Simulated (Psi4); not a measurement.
# GeH4 (SMILES [H][Ge]([H])([H])[H]) at CCSD(T)/cc-pVTZ

What is the energy change on altering one bond length of GeH4 at CCSD(T)/cc-pVTZ? 

The results are computed with Psi4 1.11.

**What is known from experiment.**

All the values below are taken from reference works and serve as general checks on a calculation rather than fine tests.

The Ge-H bond length of the tetrahedral molecule is given as 1.5251 Å, from infrared and Raman spectroscopy [2], and as 1.527 Å [1]. The two differ by about 0.002 Å, so either can serve as the reference for a computed geometry.

The fundamentals from vibrational spectroscopy are ν1 (a1) at 2106 cm⁻¹, ν2 (e) at 930.9 cm⁻¹, ν3 (t2) at 2113.6 cm⁻¹ and ν4 (t2) at 819.3 cm⁻¹ [3]. The antisymmetric stretch is also listed at 2114 cm⁻¹ [1]. In these older values the two stretches lie about 8 cm⁻¹ apart; later high-resolution work puts them closer still, within roughly 1 cm⁻¹, so their order is a poor test of a harmonic calculation. Against a static calculation, zero-point motion lengthens the bond by roughly 0.01 Å, and anharmonicity lowers the stretching fundamentals by roughly 80 cm⁻¹ from their harmonic values.

Soft X-ray absorption shows Ge 3p excitation lines at 124.7 and 129.7 eV [4]. These compare with energies of core-excited states, not with ground-state orbital energies.

The ⁷³Ge NMR shift is −283.7 ppm relative to Me4Ge [5], probably measured in the liquid or in solution rather than in the gas, so it is only a rough guide for the free molecule; a computed counterpart needs the shielding of both molecules at the same level of theory.

Two energies call for caution. The proton affinity, for formation of GeH5⁺, is 166.2 kcal/mol from work of 1980 [6]; it is tied to the scale of its time, and the later scale is higher. The first ionisation potential is listed as 11.33 eV [6], an old onset value well above the adiabatic threshold of about 10.5 eV from later photoionisation work, and it is not a sound reference for an adiabatic calculation.

Sources

[1] a printed reference work, on XH stretching frequencies of simple hydrides
[2] a printed reference work, on gas-phase molecular structures, bond lengths and angles
[3] a printed reference work, on vibrational frequencies of small polyatomic molecules
[4] a printed reference work, on synchrotron absorption and photoionization spectroscopy of molecules
[5] a printed reference work, on NMR chemical shifts of germanium, tin and lead
[6] a printed reference work, on gas-phase ion energetics and ionization potentials

This is context; the session makes no direct comparison.

### 1 The molecule

The species is GeH4 (5 atoms), meant as a singlet with charge 0. As SMILES, `[H][Ge]([H])([H])[H]`. Geometry: a GFN2-xTB relaxation, a rough one for these elements and not checked as a minimum.

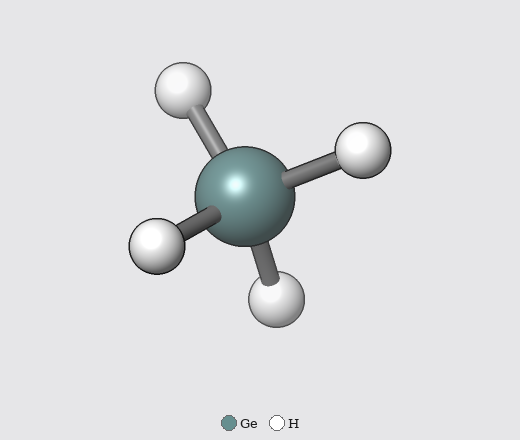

Viewed from a chosen angle; germanium teal, hydrogen white.

### 2 A single-point energy at CCSD(T)/cc-pVTZ

The input, job.dat:

```
memory 1600 mb

molecule geom {
  0 1
  Ge
  H 1 1.4823
  H 1 1.482833 2 109.4048
  H 1 1.482429 2 109.46502 3 -120.10812
  H 1 1.482951 2 109.4799 3 119.95499
  symmetry c1
  no_reorient
  no_com
}

set globals {
  reference rhf
  puream true
  e_convergence 1e-09
  d_convergence 1e-08
  scf_type pk
  num_frozen_docc 9
}

result, w = energy('ccsd(t)/cc-pVTZ', return_wfn=True)
print_variables()
```

Run with:

```console
$ psi4 -i job.dat -o job.out -n 1
```

job.out:

```text
[...]
  Running in c1 symmetry.
[...]
  Nuclear repulsion =   46.996950891089412
[...]
  Multiplicity = 1
[...]
  Nalpha       = 18
  Nbeta        = 18
[...]
    Number of basis functions: 99
[...]
   @RHF iter   1: -2076.57609611629414   -2.74572e+00   2.08448e-02 ADIIS/DIIS
[...]
   @RHF iter   9: -2077.71418359749077   -8.18545e-12   2.24288e-09 DIIS
[...]
    Orbital Energies [Eh]
    ---------------------
    Doubly Occupied:
       1A   -405.212245     2A    -52.122448     3A    -46.209301
       4A    -46.209299     5A    -46.209295     6A     -7.169005
       7A     -5.144266     8A     -5.144261     9A     -5.144257
      10A     -1.619971    11A     -1.619964    12A     -1.619959
      13A     -1.615687    14A     -1.615673    15A     -0.749723
      16A     -0.479064    17A     -0.478844    18A     -0.478706
[...]
  @RHF Final Energy: -2077.71418359749077
   => Energetics <=
    Nuclear Repulsion Energy =             46.9969508910894120
    One-Electron Energy =               -2991.7383290209172628
    Two-Electron Energy =                 867.0271945323370346
    Total Energy =                      -2077.7141835974907735
[...]
 Multipole Moments:
 ------------------------------------------------------------------------------------
     Multipole            Electronic (a.u.)      Nuclear  (a.u.)        Total (a.u.)
 ------------------------------------------------------------------------------------
 L = 1.  Multiply by 2.5417464519 to convert [e a0] to [Debye]
 Dipole X            :         -0.0032697            0.0022070           -0.0010627
 Dipole Y            :          0.0008518           -0.0006202            0.0002316
 Dipole Z            :         -0.0015073            0.0011342           -0.0003731
 Magnitude           :                                                    0.0011499
[...]
      * MP2 total energy                      = -2077.940279686239592
[...]
      * CCSD total energy                     = -2077.964486216927980
[...]
      * CCSD(T) total energy                  = -2077.972577214038211
[...]
```

Wall time 71 s (1 thread of Intel Xeon Platinum 8488C (Sapphire Rapids), shared host); peak memory 1.2 GiB.

### 3 The distorted shape at the same level

The input, run.py:

```python
import numpy as np
from ase.calculators.psi4 import Psi4
from ase import Atoms

mol = Atoms(['Ge', 'H', 'H', 'H', 'H'], positions=[
    [0.849375, -1.455736, 0.567846],
    [0.860735, -1.474326, 2.049986],
    [2.244155, -1.446146, 0.064566],
    [-0.707610, 1.213950, -0.473620],
    [0.150365, -2.662446, 0.063486],
])
calc = Psi4(atoms=mol, method='ccsd(t)', basis='cc-pVTZ', memory='1600MB', num_threads=1, charge=0, multiplicity=1, label='geh4')
calc.psi4.set_options({'puream': True, 'e_convergence': 1e-09, 'd_convergence': 1e-08, 'scf_type': 'pk', 'num_frozen_docc': 9})
mol.calc = calc

print(f'energy: {mol.get_potential_energy():.6f} eV')
```

Run with:

```console
$ python run.py
```

geh4.dat:

```text
[...]
  Running in c1 symmetry.
[...]
  Nuclear repulsion =   40.506815243798748
[...]
  Multiplicity = 1
[...]
  Nalpha       = 18
  Nbeta        = 18
[...]
    Number of basis functions: 99
[...]
   @RHF iter   1: -2075.98523945677744   -2.58800e+00   2.13643e-02 ADIIS/DIIS
[...]
   @RHF iter  10: -2077.53484729842557   -6.59384e-11   9.88300e-09 DIIS
[...]
    Orbital Energies [Eh]
    ---------------------
    Doubly Occupied:
       1A   -405.289588     2A    -52.196888     3A    -46.285120
       4A    -46.283173     5A    -46.283171     6A     -7.241854
       7A     -5.218950     8A     -5.215092     9A     -5.215088
      10A     -1.693362    11A     -1.692646    12A     -1.692642
      13A     -1.686155    14A     -1.686146    15A     -0.765545
      16A     -0.521995    17A     -0.521909    18A     -0.297063
[...]
  @RHF Final Energy: -2077.53484729842557
   => Energetics <=
    Nuclear Repulsion Energy =             40.5068152437987479
    One-Electron Energy =               -2976.5105434429974594
    Two-Electron Energy =                 858.4688809007730015
    Total Energy =                      -2077.5348472984255750
[...]
 Multipole Moments:
 ------------------------------------------------------------------------------------
     Multipole            Electronic (a.u.)      Nuclear  (a.u.)        Total (a.u.)
 ------------------------------------------------------------------------------------
 L = 1.  Multiply by 2.5417464519 to convert [e a0] to [Debye]
 Dipole X            :          1.6081015           -0.8585100            0.7495914
 Dipole Y            :         -2.7542196            1.4687835           -1.2854362
 Dipole Z            :          1.0742569           -0.5727401            0.5015168
 Magnitude           :                                                    1.5702715
[...]
      * MP2 total energy                      = -2077.770008259981296
[...]
      * CCSD total energy                     = -2077.821794423344727
[...]
      * CCSD(T) total energy                  = -2077.839989325798342
```

The script printed:

```text
energy: -56540.906046 eV
```

Run time: 69 s. Hardware: 1 thread of Intel Xeon Platinum 8488C (Sapphire Rapids), shared host; peak memory 1.2 GiB.

### 4 Outcome

Level: CCSD(T)/cc-pVTZ, 9 core orbitals frozen.

| quantity | value |
| --- | --- |
| first shape: total energy | -2077.97258 Eh |
| first shape: HOMO energy (Hartree–Fock orbitals) | -13.03 eV |
| first shape: LUMO energy (Hartree–Fock orbitals) | 3.96 eV |
| first shape: HOMO–LUMO gap (Hartree–Fock orbitals) | 16.99 eV |
| first shape: correlation energy (9 core orbitals frozen) | -258.4 mEh |
| first shape: (T) correction | -8.09 mEh |
| first shape: T1 diagnostic | 0.011 |
| distorted shape: total energy | -2077.83999 Eh |
| distorted shape: HOMO energy (Hartree–Fock orbitals) | -8.08 eV |
| distorted shape: LUMO energy (Hartree–Fock orbitals) | -1.00 eV |
| distorted shape: HOMO–LUMO gap (Hartree–Fock orbitals) | 7.08 eV |
| distorted shape: correlation energy (9 core orbitals frozen) | -305.1 mEh |
| distorted shape: (T) correction | -18.19 mEh |
| distorted shape: T1 diagnostic | 0.043 |
| energy change with the Ge1–H4 bond stretched from 1.482 to 3.261 Å | 3.608 eV |

In words: One bond (distorted shape) is far stretched, which a spin-restricted single reference describes badly; perturbation theory on it can break down and give far too much correlation. With the Ge1–H4 bond stretched from 1.482 to 3.261 Å the energy rises by 3.61 eV (83 kcal/mol). The first shape isn't relaxed at this level, so the change isn't measured from a minimum. A restricted reference can't describe the breaking bond well at this length. The triples (first shape) make up 3.1 % of the correlation energy. The T1 diagnostic (distorted shape) of 0.043 is above the customary mark for such species, so a single reference may not serve. The triples (distorted shape) make up 6.0 % of the correlation energy.
